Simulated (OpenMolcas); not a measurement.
**ICl (iodine monochloride): FNO-MP2/def2-TZVPD (RICD fitting, core potential, virtual fraction 0.5)**

What is the energy change on altering one bond length of ICl (iodine monochloride) at FNO-MP2/def2-TZVPD (RICD fitting, core potential, virtual fraction 0.5)? 

The calculation is run with OpenMolcas 26.06.

**What is known from experiment.**

All values here are compiled ones from reference works and refer to the gas.

Thermochemistry gives a small positive enthalpy of formation from the elements. At 298 K it is 17.5 ± 0.1 kJ/mol [2], and another compilation has a standard value of 4.25 kcal/mol [1], about 18 kJ/mol. At 0 K the values are 19.1 ± 0.1 kJ/mol [2] and 4.574 ± 0.025 kcal/mol [3], which agree within their uncertainties. The reference state of iodine is the crystal, so a calculated formation enthalpy also needs the energy of solid iodine; the dissociation energy avoids this.

For dissociation into atoms, compiled thermochemical data give 49.6 kcal/mol at 298 K [4]. This is slightly low for that temperature, where the usual value is a little over 50 kcal/mol. Other compilations give an experimental bond energy of 50.5 kcal/mol [5] and a dissociation energy of 2.16 eV [6], about 50 kcal/mol. A static calculation without spin-orbit coupling overestimates the dissociation energy by roughly 0.35 eV, mostly because it misses the fine-structure lowering of the free iodine atom, and by a further 0.02 eV or so if zero-point energy is omitted.

Ionisation of the molecule requires 10.088 ± 0.01 eV [2].

For the bond length, a compilation based mainly on molecular spectroscopy gives 2.32 Å [7], and another gives 2.3207 Å [8].

Hyperfine structure in the microwave rotational spectrum gives a ³⁵Cl quadrupole coupling constant, eQq/h, of −82.5 MHz [10]; the same magnitude appears in a second compilation [9]. This is an older result, and later work gives about −86 MHz. For ¹²⁷I the compiled magnitude is 2944 MHz [9], also an old value, with later measurements slightly smaller.

Sources

[1] a printed reference work, on standard formation enthalpies of inorganic substances
[2] a printed reference work, on gas-phase ionization energies and ion thermochemistry of chlorine compounds
[3] a printed reference work, on enthalpies of formation of small gas molecules
[4] a printed reference work, on bond dissociation energies of gaseous molecules
[5] a printed reference work, on polar covalence and bond energies of gaseous halides
[6] a printed reference work, on electron affinities and diatomic molecule dissociation energies
[7] a printed reference work, on bond energies and bond lengths of simple molecules
[8] a printed reference work, on bond force constants and lengths of diatomic molecules
[9] a printed reference work, on nuclear quadrupole coupling in diatomic halides
[10] a printed reference work, on nuclear quadrupole coupling constants and chemical bonding

The runs below aren't set against these values.

### 1 The system as given

ICl: 2 atoms, total charge 0, spin state singlet. SMILES: `ClI`. Geometry: relaxed at GFN2-xTB.

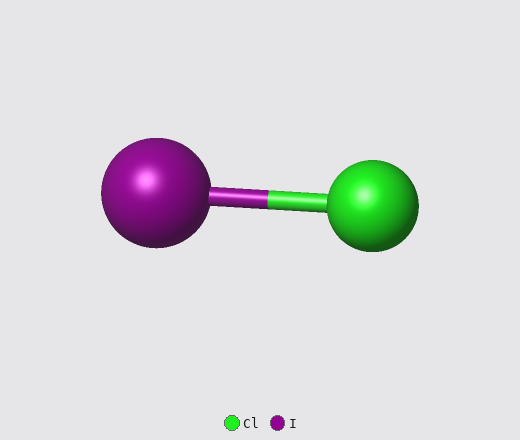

Viewed from a chosen angle; chlorine green, iodine purple.

### 2 The energy at FNO-MP2/def2-TZVPD (RICD fitting, core potential, virtual fraction 0.5)

mol.xyz

```xyz
2

Cl     0.000000     0.000000     0.000000
I      0.000000     0.000000     2.306520
```

run.input

```
* ClI FNO-MP2
&GATEWAY
BASLIB = $CurrDir
COORD = mol.xyz
BASIS = def2-TZVPD
GROUP = NoSym
RICD
&SEWARD
&SCF
PRORBITALS = 1
&MBPT2
FNOMP2 = 0.5
DOMP2
FROZEN = 9
```

The basis set def2-TZVPD is read from a file made from the Basis Set Exchange's data (not shown).

Started as:

```sh
$ export MOLCAS_MEM=1860
$ pymolcas run.input > run.log
```

The program printed:

```text
--- Start Module: gateway ---
[...]
--- Stop Module: gateway /rc=_RC_ALL_IS_WELL_ ---
[...]
      Basis functions          105
[...]
--- Start Module: scf ---
[...]
       Convergence after  10 Iterations
[...]
::    Total SCF energy                               -756.1668081083
[...]
      Total spin, S                                     0.0000000000
[...]
      Total electronic charge=   42.000000
      Total            charge=   -0.000000
[...]
      Dipole Moment (debye):
      Origin of the operator (angstrom)=    0.0000    0.0000    1.8083
                   X=  1.6842E-14               Y= -4.6229E-15               Z=  1.2558E+00           Total=  1.2558E+00
      Quadrupole Moment (debye*angstrom):
[...]
--- Stop Module: scf /rc=_RC_ALL_IS_WELL_ ---
[...]
--- Start Module: mbpt2 ---
[...]
WARNING!
Default frozen orbitals as non valence orbitals is overwritten by user input.
Default values:   5
[...]
       Reference weight ( Cref**2 )         =        0.85181
::    Total MBPT2 energy                             -756.8124030392
[...]
--- Stop Module: mbpt2 /rc=_RC_ALL_IS_WELL_ ---
[...]
```

Run time: 6 s. Hardware: 1 thread of Arm Neoverse V1, shared host; peak memory 0.11 GiB.

### 3 The distorted shape at the same level

mol.xyz

```xyz
2

Cl     0.000000     0.000000    -0.576580
I      0.000000     0.000000     2.306520
```

run.inp

```
&GATEWAY
BasLib
$CurrDir
Coord
mol.xyz
Basis
def2-TZVPD
Group
NoSym
RICD
&SEWARD
&SCF
PrOrbitals
1
&MBPT2
FNOMP2
0.5
DoMP2
Frozen
9
```

The basis set def2-TZVPD is read from a file made from the Basis Set Exchange's data (not shown).

Started as:

```sh
$ export MOLCAS_MEM=1860
$ pymolcas run.inp > run.log
```

The program printed:

```text
--- Start Module: gateway ---
[...]
--- Stop Module: gateway /rc=_RC_ALL_IS_WELL_ ---
[...]
      Basis functions          105
[...]
--- Start Module: scf ---
[...]
       Convergence after  12 Iterations
[...]
::    Total SCF energy                               -756.1138277481
[...]
      Total spin, S                                     0.0000000000
[...]
      Total electronic charge=   42.000000
      Total            charge=   -0.000000
[...]
      Dipole Moment (debye):
      Origin of the operator (angstrom)=    0.0000    0.0000    1.6837
                   X=  2.1168E-15               Y= -1.0811E-15               Z=  2.7689E+00           Total=  2.7689E+00
      Quadrupole Moment (debye*angstrom):
[...]
--- Stop Module: scf /rc=_RC_ALL_IS_WELL_ ---
[...]
--- Start Module: mbpt2 ---
[...]
WARNING!
Default frozen orbitals as non valence orbitals is overwritten by user input.
Default values:   5
[...]
       Reference weight ( Cref**2 )         =        0.83767
::    Total MBPT2 energy                             -756.7605439524
[...]
--- Stop Module: mbpt2 /rc=_RC_ALL_IS_WELL_ ---
[...]
```

Wall time 6.3 s (1 thread of Arm Neoverse V1, shared host); peak memory 0.11 GiB.

### 4 What came out

Level: FNO-MP2/def2-TZVPD (RICD fitting, core potential, virtual fraction 0.5), 9 core orbitals frozen.

| quantity | value |
| --- | --- |
| first shape: total energy | -756.81240 Eh |
| first shape: dipole moment (mean-field density) | 1.26 D |
| first shape: HOMO energy (Hartree–Fock orbitals) | -10.52 eV |
| first shape: LUMO energy (Hartree–Fock orbitals) | -0.12 eV |
| first shape: HOMO–LUMO gap (Hartree–Fock orbitals) | 10.41 eV |
| first shape: correlation energy (9 core orbitals frozen) | -645.6 mEh |
| distorted shape: total energy | -756.76054 Eh |
| distorted shape: dipole moment (mean-field density) | 2.77 D |
| distorted shape: HOMO energy (Hartree–Fock orbitals) | -11.37 eV |
| distorted shape: LUMO energy (Hartree–Fock orbitals) | -2.74 eV |
| distorted shape: HOMO–LUMO gap (Hartree–Fock orbitals) | 8.63 eV |
| distorted shape: correlation energy (9 core orbitals frozen) | -646.7 mEh |
| energy change with the Cl1–I2 bond stretched from 2.307 to 2.883 Å | 1.411 eV |

What this shows: With the Cl1–I2 bond stretched from 2.307 to 2.883 Å the energy rises by 1.41 eV (136 kJ/mol). The first shape isn't relaxed at this level, so the change isn't measured from a minimum.
